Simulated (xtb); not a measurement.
# CrCl2O2 (SMILES [O]=[Cr](=[O])([Cl])[Cl]) at GFN0-xTB

Aim: the vertical singlet–triplet gap of CrCl2O2 at GFN0-xTB, from 2 runs. 

The results are computed with xtb 6.7.1.

5 further runs of the same task are left out: 5 set aside as unsound or not needed.

**Experimental background.**

All values here refer to the gas-phase molecule and come from reference works, so they suit a general check of a calculation better than a fine test.

The compiled enthalpy of formation from the elements is −127.68 kcal/mol at 0 K and −128.6 kcal/mol at 298.15 K [1]. The 0 K value is the closer counterpart of a calculated reaction energy, but it includes zero-point motion, which makes it less negative than a static result by roughly 1–2 kcal/mol.

Photoelectron spectroscopy gives ionisations from ligand np orbitals (chlorine 3p and oxygen 2p) at 12.73, 13.8, 14.2 and 14.8 eV [2]. The first ionisation energy of the molecule is usually put near 12 eV, so none of these four should be taken for it.

In the electronic spectrum, two bands are assigned to charge transfer from ligand np orbitals into chromium 3d π* orbitals, with maxima at 3.04 and 4.21 eV [2]. A second compilation, drawing on work of 1968, describes the absorption as a continuum with peaks at 400 and 290 nm [3], or about 3.1 and 4.3 eV. The two descriptions differ by less than 0.1 eV for either feature. These are positions of maximum absorption, to be compared with vertical excitation energies that carry appreciable intensity, and not with the onset of absorption or with the lowest excited state.

The electric dipole moment is listed as 0.47 D [4]. It is small because the contributions of the Cr–O and Cr–Cl bonds largely cancel in the near-tetrahedral molecule.

Sources

[1] a printed reference work, on standard thermodynamic properties of inorganic substances
[2] a printed reference work, on electronic spectra of transition-metal halide and oxide molecules
[3] a printed reference work, on UV-visible absorption of metal halide vapours
[4] a printed reference work, on dipole moments and liquid properties of inorganic substances

This is context; the session makes no direct comparison.

**1. The structure to begin with**

The species is CrCl2O2 (5 atoms), meant as a singlet with charge 0. As SMILES, `[O]=[Cr](=[O])([Cl])[Cl]`. The shape comes from GFN2-xTB, which is rough for such elements, and wasn't checked as a minimum.

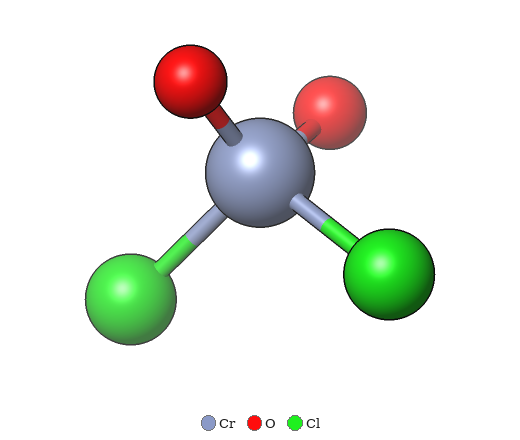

Viewed from a chosen angle; chromium light blue, oxygen red, chlorine green.

**2. Energy and gradient at GFN0-xTB**

start.xyz reads:

```xyz
5
start
Cr     0.13546    -0.00095     0.09430
O      0.03352    -0.01400     1.64186
O      1.55367     0.00690    -0.53298
Cl    -0.86435     1.63493    -0.58631
Cl    -0.85830    -1.62688    -0.61687
```

Command:

```sh
xtb start.xyz --gfn 0 --grad | tee out.txt
```

The program printed:

```text
* xtb version 6.7.1
[...]
          :  # basis functions                  38          :
[...]
          :  # electrons                        32          :
[...]
 Zeroth order Hamiltonian       ...        0 min,  0.000 sec ( 15.013%)
[...]
         ::                     SUMMARY                     ::
         :::::::::::::::::::::::::::::::::::::::::::::::::::::
         :: total energy             -17.534476744026 Eh    ::
         :: gradient norm              0.041201092902 Eh/a0 ::
         :: HOMO-LUMO gap              4.257044296114 eV    ::
         ::.................................................::
         :: H0 energy                -17.455920110827 Eh    ::
         :: repulsion energy           0.099781996460 Eh    ::
         :: electrostat energy        -0.176468030581 Eh    ::
         :: -> Gsolv                   0.000000000000 Eh    ::
         ::    -> Gsasa                0.000000000000 Eh    ::
         ::    -> Gshift               0.000000000000 Eh    ::
         :: dispersion energy         -0.001870599079 Eh    ::
         :: short-range corr.          0.000000000000 Eh    ::
         :: add. restraining           0.000000000000 Eh    ::
         :: total charge              -0.000000000000 e     ::
         :::::::::::::::::::::::::::::::::::::::::::::::::::::
[...]
        16        2.0000           -0.4288180             -11.6687 (HOMO)
        17                         -0.2723745              -7.4117 (LUMO)
[...]
     #   Z          covCN         q      C6AA      α(0)
     1  24 Cr       3.033     1.761   216.408    35.069
     2   8 O        0.742    -0.657    27.526     7.038
     3   8 O        0.742    -0.657    27.530     7.038
     4  17 Cl       0.781    -0.223   104.062    15.592
     5  17 Cl       0.781    -0.224   104.068    15.593
[...]
     #   Z sym  total        # sym  WBO       # sym  WBO       # sym  WBO
 ---------------------------------------------------------------------------
     1  24 Cr   4.766 --     3 O    1.586     2 O    1.585     5 Cl   0.798
                             4 Cl   0.797
     2   8 O    1.778 --     1 Cr   1.585
     3   8 O    1.779 --     1 Cr   1.586
     4  17 Cl   0.934 --     1 Cr   0.797
     5  17 Cl   0.934 --     1 Cr   0.798
 ---------------------------------------------------------------------------
[...]
          | TOTAL ENERGY              -17.534476744026 Eh   |
          | GRADIENT NORM               0.041201092902 Eh/α |
          | HOMO-LUMO GAP               4.257044296114 eV   |
           -------------------------------------------------
[...]
```

Standard error:

```text
normal termination of xtb
```

Wall time 0.03 s (1 thread of Intel Xeon Platinum 8488C (Sapphire Rapids), shared host).

**3. The triplet, same level**

coord reads:

```
$coord
      0.255982300842     -0.001795239818      0.178201173552  cr
      0.063343619697     -0.026456165745      3.102665734978  o
      2.936010788047      0.013039110260     -1.007186229903  o
     -1.633384775820      3.089569932934     -1.107965324129  cl
     -1.621951932766     -3.074357637631     -1.165715354498  cl
$end
```

Command:

```sh
xtb coord --chrg 0 -u 2 --grad --gfn 0 > xtb.out
```

The program printed:

```text
* xtb version 6.7.1
[...]
          :  # basis functions                  38          :
[...]
          :  # electrons                        32          :
[...]
 Zeroth order Hamiltonian       ...        0 min,  0.000 sec ( 13.667%)
[...]
         ::                     SUMMARY                     ::
         :::::::::::::::::::::::::::::::::::::::::::::::::::::
         :: total energy             -17.378056378505 Eh    ::
         :: gradient norm              0.085252216954 Eh/a0 ::
         :: HOMO-LUMO gap              0.785063904232 eV    ::
         ::.................................................::
         :: H0 energy                -17.299499745303 Eh    ::
         :: repulsion energy           0.099781996457 Eh    ::
         :: electrostat energy        -0.176468030580 Eh    ::
         :: -> Gsolv                   0.000000000000 Eh    ::
         ::    -> Gsasa                0.000000000000 Eh    ::
         ::    -> Gshift               0.000000000000 Eh    ::
         :: dispersion energy         -0.001870599079 Eh    ::
         :: short-range corr.          0.000000000000 Eh    ::
         :: add. restraining           0.000000000000 Eh    ::
         :: total charge               0.000000000000 e     ::
         :::::::::::::::::::::::::::::::::::::::::::::::::::::
[...]
        17        1.0000           -0.2723745              -7.4117 (HOMO)
        18        0.0000           -0.2435240              -6.6266 (LUMO)
[...]
     #   Z          covCN         q      C6AA      α(0)
     1  24 cr       3.033     1.761   216.408    35.069
     2   8 o        0.742    -0.657    27.526     7.038
     3   8 o        0.742    -0.657    27.530     7.038
     4  17 cl       0.781    -0.223   104.062    15.592
     5  17 cl       0.781    -0.224   104.068    15.593
[...]
     #   Z sym  total        # sym  WBO       # sym  WBO       # sym  WBO
 ---------------------------------------------------------------------------
     1  24 cr   4.561 --     3 o    1.510     2 o    1.510     5 cl   0.771
                             4 cl   0.770
     2   8 o    1.956 --     1 cr   1.510     3 o    0.284
     3   8 o    1.957 --     1 cr   1.510     2 o    0.284
     4  17 cl   0.967 --     1 cr   0.770
     5  17 cl   0.968 --     1 cr   0.771
 ---------------------------------------------------------------------------
[...]
          | TOTAL ENERGY              -17.378056378505 Eh   |
          | GRADIENT NORM               0.085252216954 Eh/α |
          | HOMO-LUMO GAP               0.785063904232 eV   |
           -------------------------------------------------
[...]
```

Standard error:

```text
normal termination of xtb
```

It took 0.03 s on 1 thread of Intel Xeon Platinum 8488C (Sapphire Rapids), shared host.

**4. Results**

Level: GFN0-xTB.

| quantity | value |
| --- | --- |
| singlet: total energy | -17.53448 Eh |
| singlet: dipole moment | 3.29 D |
| singlet: HOMO energy | -11.67 eV |
| singlet: LUMO energy | -7.41 eV |
| singlet: HOMO–LUMO gap | 4.26 eV |
| singlet: dispersion energy | -4.91 kJ/mol |
| singlet: largest force on an atom | 1.138 eV/Å |
| singlet: mean polarisability (D4 model) | 80.3 bohr³ |
| triplet: total energy | -17.37806 Eh |
| triplet: dipole moment | 1.38 D |
| triplet: HOMO energy (partly filled) | -7.41 eV |
| triplet: LUMO energy | -6.63 eV |
| triplet: dispersion energy | -4.91 kJ/mol |
| triplet: largest force on an atom | 2.099 eV/Å |
| triplet: mean polarisability (D4 model) | 80.3 bohr³ |
| vertical energy of the triplet above the singlet | 4.256 eV |

What this shows: The method runs without spin polarisation, so open shells lack the exchange term that lowers high spin: such gaps come out too high and can have the wrong sign. The largest force (singlet) is 1.14 eV/Å: the shape isn't a stationary point for this species at this level. At this shape the triplet lies 4.26 eV (98 kcal/mol) above the singlet.
